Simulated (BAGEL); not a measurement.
# CrCl2O2 (SMILES [O]=[Cr](=[O])([Cl])[Cl]) at B3LYP/def2-SVP (density fitting with qzvpp-jkfit)

What is the energy change on altering one bond length of CrCl2O2 at B3LYP/def2-SVP (density fitting with qzvpp-jkfit)? 

The results are computed with BAGEL 1.2.2.

2 further runs of the same task are left out: 1 that didn't finish, 1 set aside as unsound or not needed. Runs told in other sessions of the task aren't counted.

**What is known from experiment.**

All values here refer to the gas-phase molecule and come from reference works, so they suit a general check of a calculation better than a fine test.

The compiled enthalpy of formation from the elements is −127.68 kcal/mol at 0 K and −128.6 kcal/mol at 298.15 K [1]. The 0 K value is the closer counterpart of a calculated reaction energy, but it includes zero-point motion, which makes it less negative than a static result by roughly 1–2 kcal/mol.

Photoelectron spectroscopy gives ionisations from ligand np orbitals (chlorine 3p and oxygen 2p) at 12.73, 13.8, 14.2 and 14.8 eV [2]. The first ionisation energy of the molecule is usually put near 12 eV, so none of these four should be taken for it.

In the electronic spectrum, two bands are assigned to charge transfer from ligand np orbitals into chromium 3d π* orbitals, with maxima at 3.04 and 4.21 eV [2]. A second compilation, drawing on work of 1968, describes the absorption as a continuum with peaks at 400 and 290 nm [3], or about 3.1 and 4.3 eV. The two descriptions differ by less than 0.1 eV for either feature. These are positions of maximum absorption, to be compared with vertical excitation energies that carry appreciable intensity, and not with the onset of absorption or with the lowest excited state.

The electric dipole moment is listed as 0.47 D [4]. It is small because the contributions of the Cr–O and Cr–Cl bonds largely cancel in the near-tetrahedral molecule.

Sources

[1] a printed reference work, on standard thermodynamic properties of inorganic substances
[2] a printed reference work, on electronic spectra of transition-metal halide and oxide molecules
[3] a printed reference work, on UV-visible absorption of metal halide vapours
[4] a printed reference work, on dipole moments and liquid properties of inorganic substances

This is context; the session makes no direct comparison.

## 1. The molecule

The species is CrCl2O2 (5 atoms), meant as a singlet with charge 0. As SMILES, `[O]=[Cr](=[O])([Cl])[Cl]`. The coordinates come from a PBE0-D4/def2-TZVP relaxation.

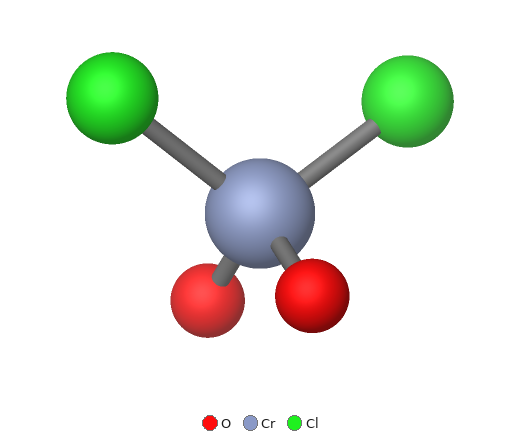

The structure, seen from a chosen angle (oxygen red, chromium light blue, chlorine green).

## 2. The energy at B3LYP/def2-SVP (density fitting with qzvpp-jkfit)

The input, dft.json:

```json
{ "bagel": [

{
  "title": "molecule",
  "basis": "svp",
  "df_basis": "qzvpp-jkfit",
  "angstrom": "true",
  "geometry": [
    { "atom": "O", "xyz": [    0.374570,   -0.043450,    1.565000 ] },
    { "atom": "Cr", "xyz": [    0.078670,   -0.072270,    0.057880 ] },
    { "atom": "O", "xyz": [    0.938460,   -1.162700,   -0.599050 ] },
    { "atom": "Cl", "xyz": [   -1.956170,   -0.516920,   -0.242370 ] },
    { "atom": "Cl", "xyz": [    0.564460,    1.795340,   -0.781470 ] }
  ]
},
{
  "title": "ks",
  "xc_func": "b3lyp"
},
{
  "title": "print",
  "file": "orbitals.molden",
  "orbitals": "true"
}

]}
```

On the command line:

```
$ BAGEL_NUM_THREADS=1 BAGEL dft.json > dft.out
```

The program printed:

```text
* using 1 threads per process

  ===============================================================
  ===============================================================

  *** Geometry ***

  { "atom" : "O", "xyz" : [      0.707835,     -0.082109,      2.957421 ] },
  { "atom" : "Cr", "xyz" : [      0.148665,     -0.136571,      0.109377 ] },
  { "atom" : "O", "xyz" : [      1.773432,     -2.197185,     -1.132040 ] },
  { "atom" : "Cl", "xyz" : [     -3.696626,     -0.976837,     -0.458013 ] },
  { "atom" : "Cl", "xyz" : [      1.066675,      3.392701,     -1.476764 ] },

  Number of auxiliary basis functions:      674

  Since a DF basis is specified, we compute 2- and 3-index integrals:
    o Being stored without compression. Storage requirement is 0.049 GB

  Number of basis functions:       95
  Number of electrons      :       74

    * METHOD: MOLECULE                             0.50

  *** Kohn-Sham DFT ***

    * Removing 10420 points whose weight is below 1.00e-10
    * Grid points: 64110

  === Nuclear Repulsion ===
   491.5514948779

       - DIIS with orbital gradients will be used.

  === KS iteration (b3lyp / svp) ===
      0      -1964.26456181          0.15823807           0.47
      1      -2008.79611122          0.17499377           0.44
      2      -1962.88920465          0.21380940           0.44
      3      -2087.21780714          0.12181865           0.44
      4      -2101.90306063          0.10454291           0.44
      5      -2112.97467580          0.04806588           0.44
      6      -2111.78668049          0.08375838           0.45
      7      -2114.82512535          0.01044183           0.45
      8      -2114.89429868          0.00178046           0.45
      9      -2114.89483086          0.00157275           0.44
     10      -2114.89676973          0.00044812           0.45
     11      -2114.89704536          0.00012211           0.44
     12      -2114.89703465          0.00018996           0.44
     13      -2114.89704178          0.00018681           0.45
     14      -2114.89705845          0.00003258           0.44
     15      -2114.89705871          0.00002292           0.45
     16      -2114.89705911          0.00000920           0.45
     17      -2114.89705910          0.00000841           0.45
     18      -2114.89705918          0.00000531           0.44
     19      -2114.89705919          0.00000558           0.44
     20      -2114.89705919          0.00000476           0.44
     21      -2114.89705920          0.00000142           0.45
     22      -2114.89705921          0.00000050           0.45
     23      -2114.89705920          0.00000031           0.45
     24      -2114.89705920          0.00000026           0.45
     25      -2114.89705921          0.00000032           0.44
     26      -2114.89705920          0.00000022           0.45
     27      -2114.89705921          0.00000007           0.44
     28      -2114.89705920          0.00000006           0.45
     29      -2114.89705921          0.00000002           0.45
     30      -2114.89705920          0.00000001           0.45
     31      -2114.89705921          0.00000001           0.45
     32      -2114.89705920          0.00000003           0.44
     33      -2114.89705920          0.00000001           0.44
    * SCF iteration converged.

    * Permanent dipole moment:
           (    0.191124,    -0.175563,     0.140584) a.u.

    * METHOD: KS                                  15.47

    * METHOD: PRINT                                0.02

  ===============================================================
```

It took 16 s on 1 thread of Arm Neoverse V1, shared host; peak memory 0.37 GiB.

## 3. The distorted shape, same level

The input, job.json:

```json
{ "bagel" : [

{
  "title" : "molecule",
  "basis" : "svp",
  "df_basis" : "qzvpp-jkfit",
  "angstrom" : "true",
  "geometry" : [
    { "atom" : "O", "xyz" : [       0.301690,      -0.323635,       1.690922 ] },
    { "atom" : "Cr", "xyz" : [       0.005790,      -0.352455,       0.183802 ] },
    { "atom" : "O", "xyz" : [       0.865580,      -1.442885,      -0.473128 ] },
    { "atom" : "Cl", "xyz" : [      -2.029050,      -0.797105,      -0.116448 ] },
    { "atom" : "Cl", "xyz" : [       0.564460,       1.795340,      -0.781470 ] }
  ]
},

{
  "title" : "ks",
  "xc_func" : "b3lyp",
  "charge" : 0
},

{
  "title" : "print",
  "file" : "orbitals.molden",
  "orbitals" : "true"
}

]}
```

On the command line:

```
$ BAGEL_NUM_THREADS=1 BAGEL job.json > job.out
```

The program printed:

```text
* using 1 threads per process

  ===============================================================
  ===============================================================

  *** Geometry ***

  { "atom" : "O", "xyz" : [      0.570111,     -0.611582,      3.195379 ] },
  { "atom" : "Cr", "xyz" : [      0.010942,     -0.666043,      0.347335 ] },
  { "atom" : "O", "xyz" : [      1.635709,     -2.726657,     -0.894082 ] },
  { "atom" : "Cl", "xyz" : [     -3.834349,     -1.506310,     -0.220055 ] },
  { "atom" : "Cl", "xyz" : [      1.066675,      3.392701,     -1.476764 ] },

  Number of auxiliary basis functions:      674

  Since a DF basis is specified, we compute 2- and 3-index integrals:
    o Being stored without compression. Storage requirement is 0.049 GB

  Number of basis functions:       95
  Number of electrons      :       74

    * METHOD: MOLECULE                             0.53

  *** Kohn-Sham DFT ***

    * Removing 10074 points whose weight is below 1.00e-10
    * Grid points: 64456

  === Nuclear Repulsion ===
   470.9137860666

       - DIIS with orbital gradients will be used.

  === KS iteration (b3lyp / svp) ===
      0      -1963.08741687          0.15643079           0.47
      1      -2004.28007804          0.17319140           0.44
      2      -1960.55373864          0.21540980           0.44
      3      -2084.95903377          0.11178602           0.43
      4      -2089.29260910          0.14441036           0.44
      5      -2113.38989625          0.04323153           0.43
      6      -2104.79638718          0.11780792           0.44
      7      -2114.33817284          0.03162034           0.43
      8      -2114.55001972          0.02344446           0.44
      9      -2114.24011933          0.03298177           0.44
     10      -2113.96971956          0.03826087           0.44
     11      -2114.41330994          0.02779196           0.44
     12      -2114.44244412          0.02802851           0.43
     13      -2114.55313273          0.02461659           0.44
     14      -2114.56634538          0.02217469           0.43
     15      -2114.56917270          0.02463176           0.43
     16      -2110.96183172          0.08934796           0.42
     17      -2114.77139073          0.01554660           0.42
     18      -2114.85169675          0.00750531           0.43
     19      -2114.86510553          0.00565214           0.43
     20      -2114.87511481          0.00359762           0.44
     21      -2114.87463770          0.00287101           0.44
     22      -2114.88089510          0.00029041           0.44
     23      -2114.88096053          0.00007577           0.43
     24      -2114.88096504          0.00003262           0.44
     25      -2114.88096581          0.00002612           0.44
     26      -2114.88096578          0.00003428           0.44
     27      -2114.88096624          0.00001903           0.44
     28      -2114.88096634          0.00001134           0.45
     29      -2114.88096645          0.00000171           0.44
     30      -2114.88096645          0.00000232           0.45
     31      -2114.88096645          0.00000091           0.43
     32      -2114.88096645          0.00000063           0.45
     33      -2114.88096645          0.00000104           0.43
     34      -2114.88096645          0.00000018           0.45
     35      -2114.88096645          0.00000032           0.44
     36      -2114.88096645          0.00000005           0.45
     37      -2114.88096645          0.00000005           0.44
     38      -2114.88096645          0.00000006           0.45
     39      -2114.88096645          0.00000002           0.42
     40      -2114.88096645          0.00000002           0.43
     41      -2114.88096645          0.00000000           0.43
    * SCF iteration converged.

    * Permanent dipole moment:
           (    0.347978,     0.250227,    -0.038769) a.u.

    * METHOD: KS                                  18.70

    * METHOD: PRINT                                0.02

  ===============================================================
```

It took 20 s on 1 thread of Arm Neoverse V1, shared host; peak memory 0.37 GiB.

## 4. Results

Level: B3LYP/def2-SVP (density fitting with qzvpp-jkfit).

| quantity | value |
| --- | --- |
| first shape: total energy | -2114.89706 Eh |
| first shape: dipole moment | 0.75 D |
| first shape: HOMO energy | -9.36 eV |
| first shape: LUMO energy | -5.23 eV |
| first shape: HOMO–LUMO gap | 4.13 eV |
| distorted shape: total energy | -2114.88097 Eh |
| distorted shape: dipole moment | 1.09 D |
| distorted shape: HOMO energy | -8.83 eV |
| distorted shape: LUMO energy | -5.66 eV |
| distorted shape: HOMO–LUMO gap | 3.18 eV |
| energy change with the Cr2–Cl5 bond stretched from 2.104 to 2.420 Å | 0.438 eV |

What this shows: With the Cr2–Cl5 bond stretched from 2.104 to 2.420 Å the energy rises by 0.44 eV (42.3 kJ/mol). The first shape isn't relaxed at this level, so the change isn't measured from a minimum.
